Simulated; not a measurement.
**Sr: the equilibrium cell**

The equilibrium cell and energy of Sr in the structure given, which may be a polymorph.

Program: an electronic-structure code. Level of theory: DFT PBE+D3(BJ), scalar-relativistic, plane waves, PAW. These are calculated values, not measurements.

**Experimental background.**

A printed reference work (textbook) reports, for a bulk crystal of Sr at 300 K: lattice constant a 6.0849 Å.

The session ends by setting its results against them.

### 1 Starting point

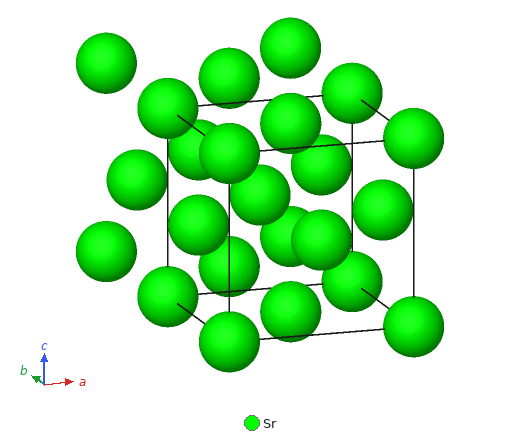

Start, viewed slightly off an axis; strontium green. 1×2×1 cells are drawn. Atoms on the faces are drawn again on the opposite ones. The cell drawn here is the conventional one, which holds 4 of the cells typed in the input.

Structure file:

```cif
data_structure
_symmetry_space_group_name_H-M 'P 1'
_symmetry_Int_Tables_number 1
_cell_length_a 4.2002
_cell_length_b 4.2002
_cell_length_c 4.2002
_cell_angle_alpha 60.000
_cell_angle_beta 60.000
_cell_angle_gamma 60.000
_cell_volume 52.40
loop_
_atom_site_label
_atom_site_type_symbol
_atom_site_fract_x
_atom_site_fract_y
_atom_site_fract_z
_atom_site_occupancy
Sr1 Sr 0.00000 0.00000 0.00000 1
```

### 2 Quick check of gap, pressure and forces

input.yaml

```yaml
crystal:
  lattice:
    - [0.0, 2.97, 2.97]
    - [2.97, 0.0, 2.97]
    - [2.97, 2.97, 0.0]
  atoms:
    - { symbol: Sr, position: [0.0, 0.0, 0.0] }
basis:
  ecutwfc: 420
kpoints:
  mp_grid: { grid: [6, 6, 6] }
hamiltonian:
  xc: pbe
  dispersion: d3bj
scf:
  occupations: { method: gaussian, width: 0.1 }
output:
  forces: true
  stress: true
  eigenvalues: true
```

Run with:

```console
dft run input.yaml --threads 1 --pin off --max-ram 3072MiB --backend cpu --events-out ev --progress --plain --runs-dir out
```

What it wrote, shortened:

```text
[...]
Pseudopotentials: kind: paw
Pseudopotential: Sr, paw, valence charge 10, recommended cutoff 420 eV (normal), Sr.paw
Functional definition: PBE
[...]
Crystal: 1 atoms, lattice volume = 52.396 Å³
Basis set: ecut = 420 eV, 965 PW (Γ), exchange–correlation on 60×60×60 points (8 copies of the dense FFT grid, shifted against one another)
Bands: 9, of which v1, the nominal top of the filled ones, is band 5 counted from 1 (4 counted from 0)
Symmetry: 48 space group operations
Space group: Fm-3m (ITA 225), of the structure as read, at distance tolerance 3.7e-5 Å
k-points: 16 of 216
[...]
SCF iter   1: F=—  HF=-3544.401908 eV  |F-HF|=—  |Δ(HF+E_count)|=         —  Δρ=7.83e-4  dr2=3.94e-4  ethr=1.77e-3  ⟨swp⟩=6.2  Hψ=1243  notcnv=0
[...]
SCF iter   6: F=-3544.402744 eV  HF=-3544.402744 eV  |F-HF|=1.44e-9  |Δ(HF+E_count)|=   2.30e-8  Δρ=3.14e-6  dr2=2.79e-9  ethr=6.69e-10  ⟨swp⟩=3.8  Hψ=752  notcnv=0
[...]
SCF converged after 6 iterations
Free energy (F): -3544.402744 eV
[...]
E sigma→0 (E₀):  -3544.396179 eV
Entropy (-TS):   -0.013132 eV (-13.132 meV/atom)
Fermi energy:    5.427288 eV
[...]
--- Forces (eV/Å), atoms counted from 1 ---
  atom   1  Sr    -0.00000000    -0.00000000    -0.00000000
[...]
--- Stress (GPa, compression-positive) ---
       -0.013140       0.000000      -0.000000
        0.000000      -0.013140      -0.000000
        0.000000       0.000000      -0.013140
  P = ⅓ Tr σ = -0.0131 GPa (-0.131 kbar)
--- Band table (eV; the first three rows and the last of 16) ---
  k-point 0: bands = ["-31.0733", "-12.9543", "-12.9543", "-12.9543", "1.6951", "7.8202", "7.8202", "7.8202", "9.3687"]
[...]
```

It took 1.8 s on 1 thread of Intel Xeon at 2.30GHz, shared host; peak memory 0.33 GiB.

From the probe: pressure 0.0 GPa, largest force 0.00 eV/Å, gap on this mesh 0.02 eV. By this gap the next run takes a mesh of 12×12×12.

### 3 Full relaxation

input.yaml, as its differences from that of step 2:

```diff
@@ -10,3 +10,3 @@
 kpoints:
-  mp_grid: { grid: [6, 6, 6] }
+  mp_grid: { grid: [12, 12, 12] }
 hamiltonian:
@@ -20 +20,10 @@
   eigenvalues: true
+  write_density: true
+  write_potential: true
+  elf: true
+  volumetric_format: npy
+relax:
+  adjacent_minimum: "off"
+  f_tol: 0.005
+  max_steps: 80
+  cell: { stress_tol: 0.05 }
```

Run with:

```console
dft run input.yaml --threads 1 --pin off --max-ram 3072MiB --backend cpu --events-out ev --progress --plain --runs-dir out
```

What it wrote, shortened:

```text
[...]
[... 3 set-up lines as earlier in the session ...]
[...]
Crystal: 1 atoms, lattice volume = 52.396 Å³
Basis set: ecut = 420 eV, 965 PW (Γ), exchange–correlation on 60×60×60 points (8 copies of the dense FFT grid, shifted against one another)
Bands: 9, of which v1, the nominal top of the filled ones, is band 5 counted from 1 (4 counted from 0)
[... 2 set-up lines as earlier in the session ...]
k-points: 72 of 1728
[...]
SCF iter   1: F=—  HF=-3544.424120 eV  |F-HF|=—  |Δ(HF+E_count)|=         —  Δρ=1.04e-3  dr2=8.89e-4  ethr=1.77e-3  ⟨swp⟩=6.5  Hψ=5636  notcnv=0
[...]
Fermi energy:    5.433134 eV
[...]
--- Forces (eV/Å), atoms counted from 1 ---
  atom   1  Sr     0.00000000    -0.00000000    -0.00000000
[...]
--- Stress (GPa, compression-positive) ---
       -0.045305       0.000000       0.000000
        0.000000      -0.045305       0.000000
        0.000000       0.000000      -0.045305
  P = ⅓ Tr σ = -0.0453 GPa (-0.453 kbar)
--- Band table (eV; the first three rows and the last of 72) ---
  k-point 0: bands = ["-31.0639", "-12.9438", "-12.9438", "-12.9438", "1.7060", "7.8328", "7.8328", "7.8328", "9.3824"]
[...]
--- Relaxed structure (2 steps of the walk, 2 accepted, 1 SCFs on fresh bases) ---
  F+E_penalty+E_count = -3544.42477026 eV   max|allowed force component| = 0.000e0 eV/Å   (the final SCF, on the basis selected at the relaxed cell)
  cell:  # Å, volume = 52.2985 Å³
    - [-6.070658086067011e-36, 2.968154163375684, 2.968154163375684]
    - [2.968154163375684, -6.866809966206948e-36, 2.968154163375684]
    - [2.968154163375684, 2.968154163375684, -1.194227820209904e-35]
  atoms:
    - { symbol: Sr, position: [0.0, 0.0, 0.0] }
```

It took 8.7 s on 1 thread of Intel Xeon at 2.30GHz, shared host; peak memory 0.39 GiB.

Step by step:

| step | energy from step 1 (eV/cell) | largest force component (eV/Å) | pressure (GPa) | volume (Å³) |
| --- | --- | --- | --- | --- |
| 1 | 0.0000 | 0.0000 | -0.07 | 52.40 |
| 2 | 0.0000 | 0.0000 | -0.05 | 52.30 |
| 3 | 0.0000 | 0.0000 | -0.05 | 52.30 |

Step 1 is the start. Step 3 repeats the geometry before it on a plane-wave basis chosen anew for that cell, so its energy is not comparable with the rows above.

Lengths and angles in the start's conventional setting:

|  | before | after | change |
| --- | --- | --- | --- |
| a (Å) | 5.940 | 5.936 | -0.1 % |
| b (Å) | 5.940 | 5.936 | -0.1 % |
| c (Å) | 5.940 | 5.936 | -0.1 % |
| volume (Å³/atom) | 52.40 | 52.30 | -0.2 % |
| shortest distance (Å) | 4.200 | 4.198 | -0.1 % |
| space group (0.01 Å) | Fm-3m | Fm-3m | same |

Forces and stress were held to the start's 48 operations: a distortion of lower symmetry was not tested.

### 4 Variant: lower_state_search standard

input.yaml

```yaml
crystal:
  lattice:
    - [0.0, 2.9681541634, 2.9681541634]
    - [2.9681541634, 0.0, 2.9681541634]
    - [2.9681541634, 2.9681541634, 0.0]
  atoms:
    - { symbol: Sr, position: [0.0, 0.0, 0.0] }
basis:
  ecutwfc: 420
kpoints:
  mp_grid: { grid: [12, 12, 12] }
hamiltonian:
  xc: pbe
  dispersion: d3bj
scf:
  occupations: { method: gaussian, width: 0.1 }
  lower_state_search: standard
output:
  forces: true
  eigenvalues: true
  stress: true
```

Run with:

```console
dft run input.yaml --threads 1 --pin off --max-ram 3072MiB --backend cpu --events-out ev --progress --plain --runs-dir out
```

What it wrote, shortened:

```text
[...]
[... 3 set-up lines as earlier in the session ...]
[...]
Crystal: 1 atoms, lattice volume = 52.299 Å³
Basis set: ecut = 420 eV, 965 PW (Γ), exchange–correlation on 60×60×60 points (8 copies of the dense FFT grid, shifted against one another)
Bands: 9, of which v1, the nominal top of the filled ones, is band 5 counted from 1 (4 counted from 0)
[... 2 set-up lines as earlier in the session ...]
k-points: 72 of 1728
[...]
SCF iter   1: F=—  HF=-3544.424163 eV  |F-HF|=—  |Δ(HF+E_count)|=         —  Δρ=1.05e-3  dr2=8.90e-4  ethr=1.77e-3  ⟨swp⟩=6.5  Hψ=5644  notcnv=0
[...]
SCF iter   6: F=-3544.424770 eV  HF=-3544.424770 eV  |F-HF|=5.78e-9  |Δ(HF+E_count)|=   4.47e-8  Δρ=7.66e-6  dr2=1.39e-8  ethr=1.00e-9  ⟨swp⟩=6.1  Hψ=3590  notcnv=0
[...]
SCF converged after 6 iterations
Free energy (F): -3544.424770 eV
[...]
E sigma→0 (E₀):  -3544.421650 eV
Entropy (-TS):   -0.006241 eV (-6.241 meV/atom)
Fermi energy:    5.433109 eV
[...]
--- Forces (eV/Å), atoms counted from 1 ---
  atom   1  Sr     0.00000000     0.00000000     0.00000000
[...]
--- Stress (GPa, compression-positive) ---
       -0.045303      -0.000000      -0.000000
       -0.000000      -0.045303       0.000000
        0.000000      -0.000000      -0.045303
  P = ⅓ Tr σ = -0.0453 GPa (-0.453 kbar)
--- Band table (eV; the first three rows and the last of 72) ---
  k-point 0: bands = ["-31.0641", "-12.9440", "-12.9440", "-12.9440", "1.7059", "7.8327", "7.8327", "7.8327", "9.3823"]
[...]
```

Run time: 2.1 s. Hardware: 1 thread of Intel Xeon at 2.30GHz, shared host; peak memory 0.37 GiB.

| run | ending | energy change | pressure (GPa) | gap (eV) | force (eV/Å) | cycles | time |
| --- | --- | --- | --- | --- | --- | --- | --- |
| step 3 | converged | 0 | 0.0 | 0.00 | 0.00 | - | 8.7 s (other work) |
| variant | converged | 0.0 meV/atom | 0.0 | 0.00 | 0.00 | 6 | 2.1 s |

The changed input (search for lower states) leaves the energy the same to the digits printed.

### 5 Outcome

| quantity | value |
| --- | --- |
| relaxed cell (conventional) | a = 5.936 Å, b = 5.936 Å, c = 5.936 Å, α = 90.00°, β = 90.00°, γ = 90.00° |
| space group (0.01 Å) | Fm-3m (No. 225) |
| volume | 52.30 Å³/atom |
| energy, smearing taken to zero | -3544.4216 eV/atom |
| gap on the mesh | none (metal) |
| remaining pressure | -0.05 GPa |
| step 4, run with lower_state_search standard (against step 3) | 0.0 meV/atom |

**Reading.** The volume hardly moved (-0.2 %). A measured lattice constant a of Sr is 6.0849 Å (300 K; a printed reference work (textbook)); the calculated 5.936 Å misses it by -2.4 %. That is the cell relaxed with PBE+D3(BJ), without thermal expansion or zero-point motion. The mesh shows no gap. The total energy depends on the PAW files; only differences on the same files carry meaning.
